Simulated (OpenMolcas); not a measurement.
**SiH (SMILES [SiH]) at 6 levels**

We compute a comparison of 6 runs (UB3LYP/cc-pVDZ, UM06-2X/cc-pVDZ, UPBE0/cc-pVDZ, USVWN5/cc-pVDZ, ROMP2/cc-pVDZ, ROCCSD(T)/cc-pVDZ) of SiH. 

The results are computed with OpenMolcas 26.06.

**Experimental background.**

Silylidyne, SiH: measured properties of the free radical

All values refer to the gas-phase diatomic molecule and, apart from the plasma measurement, describe its ground state. All are taken from reference works.

Electronic spectroscopy gives the rotational constant of the X ²Π state, B_e = 7.500 cm⁻¹ [5]. For ²⁸SiH this constant corresponds to the compiled bond lengths, which are 1.520 Å [2] and 1.521 Å [3].

For the vibration, molecular spectroscopy gives a harmonic wavenumber ω_e of 2045 cm⁻¹ for ²⁸SiH [4], while another compilation has 2041.8 cm⁻¹ [2]. Both are harmonic constants, so they compare directly with a calculated harmonic frequency and not with an anharmonic fundamental.

Laser-induced fluorescence detects the radical in silane or disilane plasmas, where it is excited from X ²Π to A ²Δ at 413 nm [6]. This corresponds to a photon energy of about 3.0 eV.

The compiled dissociation energy D₀ is 3.06 eV [4]. It is counted from the lowest vibrational level, so a well depth calculated without zero-point energy should be larger by roughly 0.13 eV, which far exceeds the last digit quoted.

Compiled thermochemical data give an enthalpy of formation from the elements of 376.6 ± 8.4 kJ/mol at 298 K [1]. That uncertainty, nearly 0.1 eV, limits how closely the value can test a calculated energy.

Sources

[1] a printed reference work, on enthalpies of formation of free radicals
[2] a printed reference work, on ab initio calculations of small molecule properties
[3] a printed reference work, on bond force constants and lengths of diatomic molecules
[4] a printed reference work, on spectroscopic constants of diatomic molecules
[5] a printed reference work, on spectroscopic constants of diatomic molecules
[6] a printed reference work, on laser-induced fluorescence detection of plasma species

This is context; the session makes no direct comparison.

## (1) The system as given

SiH has 2 atoms, charge 0, and is taken as a doublet. As SMILES, `[SiH]`. The Si1–H2 distance was set to 2.275 Å, away from the relaxed value.

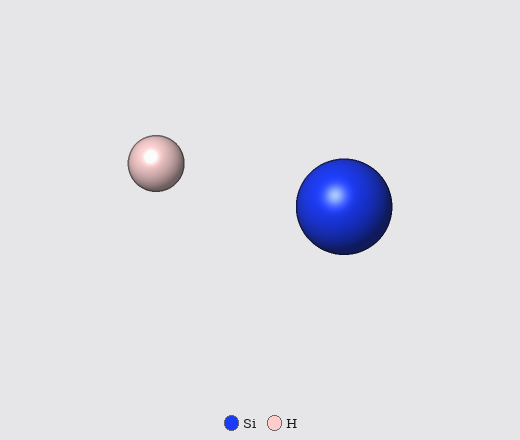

The structure, seen from a chosen angle (silicon blue, hydrogen pink).

## (2) A single-point energy at UB3LYP/cc-pVDZ (run 1)

mol.inp

```
* HSi Kohn-Sham DFT
>>> EXPORT MOLCAS_PRINT=2
&GATEWAY
BASLIB=$CurrDir
COORD
2
angstrom
Si       0.000000       0.000000      -0.758240
H        0.000000       0.000000       1.516560
BASIS=cc-pVDZ
GROUP=NoSym
&SEWARD
GRIDINPUT
Grid=UltraFine
End of Grid
&SCF
UHF
SPIN=2
KSDFT=B3LYP
THRESHOLDS=1e-10 1e-07 1e-07 1e-05
PRORBITALS=1 1
```

The basis set cc-pVDZ is read from a file made from the Basis Set Exchange's data (not shown).

The run is started by

```
$ export MOLCAS_MEM=1860
$ pymolcas mol.inp > mol.log
```

What it wrote:

```text
--- Start Module: gateway ---
[...]
--- Stop Module: gateway /rc=_RC_ALL_IS_WELL_ ---
--- Start Module: seward ---
[...]
      Basis functions           23
--- Stop Module: seward /rc=_RC_ALL_IS_WELL_ ---
--- Start Module: scf ---
[...]
       Convergence after  13 Iterations
[...]
::    Total KS-DFT energy                            -289.9505509330
[...]
      Total spin, S                                     0.5062421944
[...]
      Total electronic charge=   15.000000
      Total            charge=   -0.000000
[...]
      Dipole Moment (debye):
      Origin of the operator (angstrom)=    0.0000    0.0000   -0.6791
                   X=  7.0196E-16               Y=  5.3062E-16               Z= -1.7827E+00           Total=  1.7827E+00
      Quadrupole Moment (debye*angstrom):
[...]
--- Stop Module: scf /rc=_RC_ALL_IS_WELL_ ---
[...]
```

Wall time 4.5 s (1 thread of Intel Xeon Platinum 8488C (Sapphire Rapids), shared host); peak memory 0.37 GiB.

## (3) A single-point energy at UM06-2X/cc-pVDZ (run 2)

mol.inp

```
&GATEWAY
  BASLIB = $CurrDir
  COORD
  2
  angstrom
  Si       0.000000       0.000000      -0.758240
  H        0.000000       0.000000       1.516560
  BASIS = cc-pVDZ
  GROUP = NoSym

&SEWARD
  GRIDINPUT
  Grid=UltraFine
  End of Grid

&SCF
  UHF
  SPIN = 2
  KSDFT = M062X
  THRESHOLDS = 1e-10 1e-07 1e-07 1e-05
  PRORBITALS = 1 1
```

The basis set cc-pVDZ is read from a file made from the Basis Set Exchange's data (not shown).

The run is started by

```
$ export MOLCAS_MEM=1860
$ pymolcas mol.inp > mol.log
```

What it wrote:

```text
--- Start Module: gateway ---
[...]
--- Stop Module: gateway /rc=_RC_ALL_IS_WELL_ ---
--- Start Module: seward ---
[...]
      Basis functions           23
--- Stop Module: seward /rc=_RC_ALL_IS_WELL_ ---
--- Start Module: scf ---
[...]
       Convergence after  84 Iterations
[...]
::    Total KS-DFT energy                            -289.8965797398
[...]
      Total spin, S                                     0.5105978410
[...]
      Total electronic charge=   15.000000
      Total            charge=   -0.000000
[...]
      Dipole Moment (debye):
      Origin of the operator (angstrom)=    0.0000    0.0000   -0.6791
                   X=  4.4482E-09               Y= -4.5447E-09               Z= -1.8614E+00           Total=  1.8614E+00
      Quadrupole Moment (debye*angstrom):
[...]
--- Stop Module: scf /rc=_RC_ALL_IS_WELL_ ---
[...]
```

Wall time 24 s (1 thread of Intel Xeon Platinum 8488C (Sapphire Rapids), shared host); peak memory 0.37 GiB.

Runs 3 to 4 aren't shown in full; the table further down has their settings and results.

## (4) A single-point energy at ROMP2/cc-pVDZ (run 5)

mol.input

```
* HSi ROMP2

&GATEWAY
  BasLib = $CurrDir
  Coord
  2
  angstrom
  Si       0.000000       0.000000      -0.758240
  H        0.000000       0.000000       1.516560
  Basis = cc-pVDZ
  Group = NoSym

&SEWARD

&SCF
  UHF
  Spin = 2
  Thresholds = 1e-10 1e-07 1e-07 1e-05
  PrOrbitals = 1 1

&RASSCF
  FileOrb = $Project.UnaOrb
  Spin = 2
  Nactel = 1 0 0
  Inactive = 7
  Ras2 = 1
  OutOrbitals = Canonical
  OrbListing = Nothing

&CASPT2
  IPEA = 0.0
  Frozen = 5
```

The basis set cc-pVDZ is read from a file made from the Basis Set Exchange's data (not shown).

The run is started by

```
$ export MOLCAS_MEM=1860
$ pymolcas mol.input > mol.log
```

What it wrote:

```text
--- Start Module: gateway ---
[...]
--- Stop Module: gateway /rc=_RC_ALL_IS_WELL_ ---
[...]
      Basis functions           23
[...]
       Convergence after  18 Iterations
[...]
::    Total SCF energy                               -289.3698089535
[...]
      Total spin, S                                     0.7006831375
[...]
--- Start Module: rasscf ---
[...]
      Number of active orbitals                  1
[...]
      Spin quantum number                      0.5
[...]
      Active orbitals                            1
[...]
      Number of CSFs                             1
[...]
      Number of root(s) required                 1
[...]
      Convergence after 10 iterations
[...]
      printout of CI-coefficients larger than  0.05 for root  1
      energy=    -289.358149
      conf/sym  1     Coeff  Weight
             1  u   1.00000 1.00000
      Natural orbitals and occupation numbers for root  1
      sym 1:   1.000000
      ************************************************************************************************************************
      *                                                    Final results                                                     *
[...]
::    RASSCF root number  1 Total energy:   -289.35814889
[...]
      Total electronic charge=   15.000000
      Total            charge=   -0.000000
[...]
      Dipole Moment (debye):
      Origin of the operator (angstrom)=    0.0000    0.0000   -0.6791
                   X= -8.8391E-12               Y= -8.1145E-12               Z= -2.1806E+00           Total=  2.1806E+00
      Quadrupole Moment (debye*angstrom):
[...]
--- Stop Module: rasscf /rc=_RC_ALL_IS_WELL_ ---
--- Start Module: caspt2 ---
[...]
 ###    WARNING: User changed nr of frozen orbitals.                         ###
 ###############################################################################
[...]
      E2 (Variational):          -0.0754178410
      Total energy:            -289.4335667292
[...]
      Reference weight:           0.94664
[...]
::    CASPT2 Root  1     Total energy:   -289.43356673
[...]
--- Stop Module: caspt2 /rc=_RC_ALL_IS_WELL_ ---
[...]
```

It took 2.6 s on 1 thread of Intel Xeon Platinum 8488C (Sapphire Rapids), shared host; peak memory 0.37 GiB.

## (5) The energy at ROCCSD(T)/cc-pVDZ (run 6)

mol.inp

```
* HSi CCSD(T)
>>> EXPORT MOLCAS_PRINT=2
&GATEWAY
BasLib
$CurrDir
Coord
2
angstrom
Si       0.000000       0.000000      -0.758240
H        0.000000       0.000000       1.516560
Basis
cc-pVDZ
Group
NoSym
&SEWARD
&SCF
UHF
Spin
2
Thresholds
1e-10 1e-07 1e-07 1e-05
PrOrbitals
1 1
&RASSCF
FileOrb
$Project.UnaOrb
Spin
2
Nactel
1 0 0
Inactive
7
Ras2
1
OutOrbitals
Canonical
OrbListing
Nothing
&MOTRA
JobIph
Frozen
5
&CCSDT
CCT
Triples
3
Iterations
80
Accuracy
1e-08
Extrapolation
5 4
```

The basis set cc-pVDZ is read from a file made from the Basis Set Exchange's data (not shown).

The run is started by

```
$ export MOLCAS_MEM=1860
$ pymolcas mol.inp > mol.log
```

What it wrote:

```text
--- Start Module: gateway ---
[...]
--- Stop Module: gateway /rc=_RC_ALL_IS_WELL_ ---
[...]
      Basis functions           23
[...]
       Convergence after  18 Iterations
[...]
::    Total SCF energy                               -289.3698089535
[...]
      Total spin, S                                     0.7006831375
[...]
      Number of active orbitals                  1
[...]
      Spin quantum number                      0.5
[...]
      Active orbitals                            1
[...]
      Number of CSFs                             1
[...]
      Number of root(s) required                 1
[...]
      Convergence after 10 iterations
[...]
      printout of CI-coefficients larger than  0.05 for root  1
      energy=    -289.358149
      conf/sym  1     Coeff  Weight
             1  u   1.00000 1.00000
      Natural orbitals and occupation numbers for root  1
      sym 1:   1.000000
      ************************************************************************************************************************
      *                                                    Final results                                                     *
[...]
::    RASSCF root number  1 Total energy:   -289.35814889
[...]
      Total electronic charge=   15.000000
      Total            charge=   -0.000000
[...]
      Dipole Moment (debye):
      Origin of the operator (angstrom)=    0.0000    0.0000   -0.6791
                   X= -8.8391E-12               Y= -8.1145E-12               Z= -2.1806E+00           Total=  2.1806E+00
      Quadrupole Moment (debye*angstrom):
[...]
--- Start Module: motra ---
[...]
      *** WARNING: Default frozen orbitals is overwritten by user input.
      *** Default values:   2
[...]
--- Stop Module: motra /rc=_RC_ALL_IS_WELL_ ---
--- Start Module: ccsdt ---
[...]
      Convergence after                    20  Iterations
      Total energy (diff) :    -289.46195453       0.00000000
[...]
 METHOD                       : CCSD+T(CCSD)+<T3(1)WT1>+<T3(1)UT2> = CCSD(T)
[...]
       CCSD     =      -289.4619545265629
[...]
--- Stop Module: ccsdt /rc=_RC_ALL_IS_WELL_ ---
[...]
```

Run time: 3 s. Hardware: 1 thread of Intel Xeon Platinum 8488C (Sapphire Rapids), shared host; peak memory 0.37 GiB.

## (6) All runs side by side

| run | level | integration grid | frozen core orbitals | energy (Eh) | dipole moment (D) | HOMO energy (eV) | LUMO energy (eV) | wall time |
| --- | --- | --- | --- | --- | --- | --- | --- | --- |
| 1 | UB3LYP/cc-pVDZ | UltraFine | – | -289.950551 | 1.78 | -5.56 | -3.72 | 4.5 s |
| 2 | UM06-2X/cc-pVDZ | UltraFine | – | -289.896580 | 1.86 | -6.50 | -2.63 | 24 s |
| 3 | UPBE0/cc-pVDZ | UltraFine | – | -289.800986 | 1.67 | -5.89 | -3.61 | 4.2 s |
| 4 | USVWN5/cc-pVDZ | UltraFine | – | -288.752738 | 1.44 | -4.66 | -4.66 | 3.3 s |
| 5 | ROMP2/cc-pVDZ | – | 5 | -289.433567 | – | – | – | 2.6 s |
| 6 | ROCCSD(T)/cc-pVDZ | – | 5 | -289.465239 | – | – | – | 3 s |

## (7) Outcome

| quantity | value |
| --- | --- |
| run 6: total energy | -289.46524 Eh |
| run 6: (T) correction | -3.28 mEh |

In words: Over runs 1, 2, 3, 4 the dipole moment (its size) runs from 1.44 D (USVWN5/cc-pVDZ) to 1.86 D (UM06-2X/cc-pVDZ). Totals of different functionals can't be ranked against each other. All runs together took 42 s, the longest 24 s.
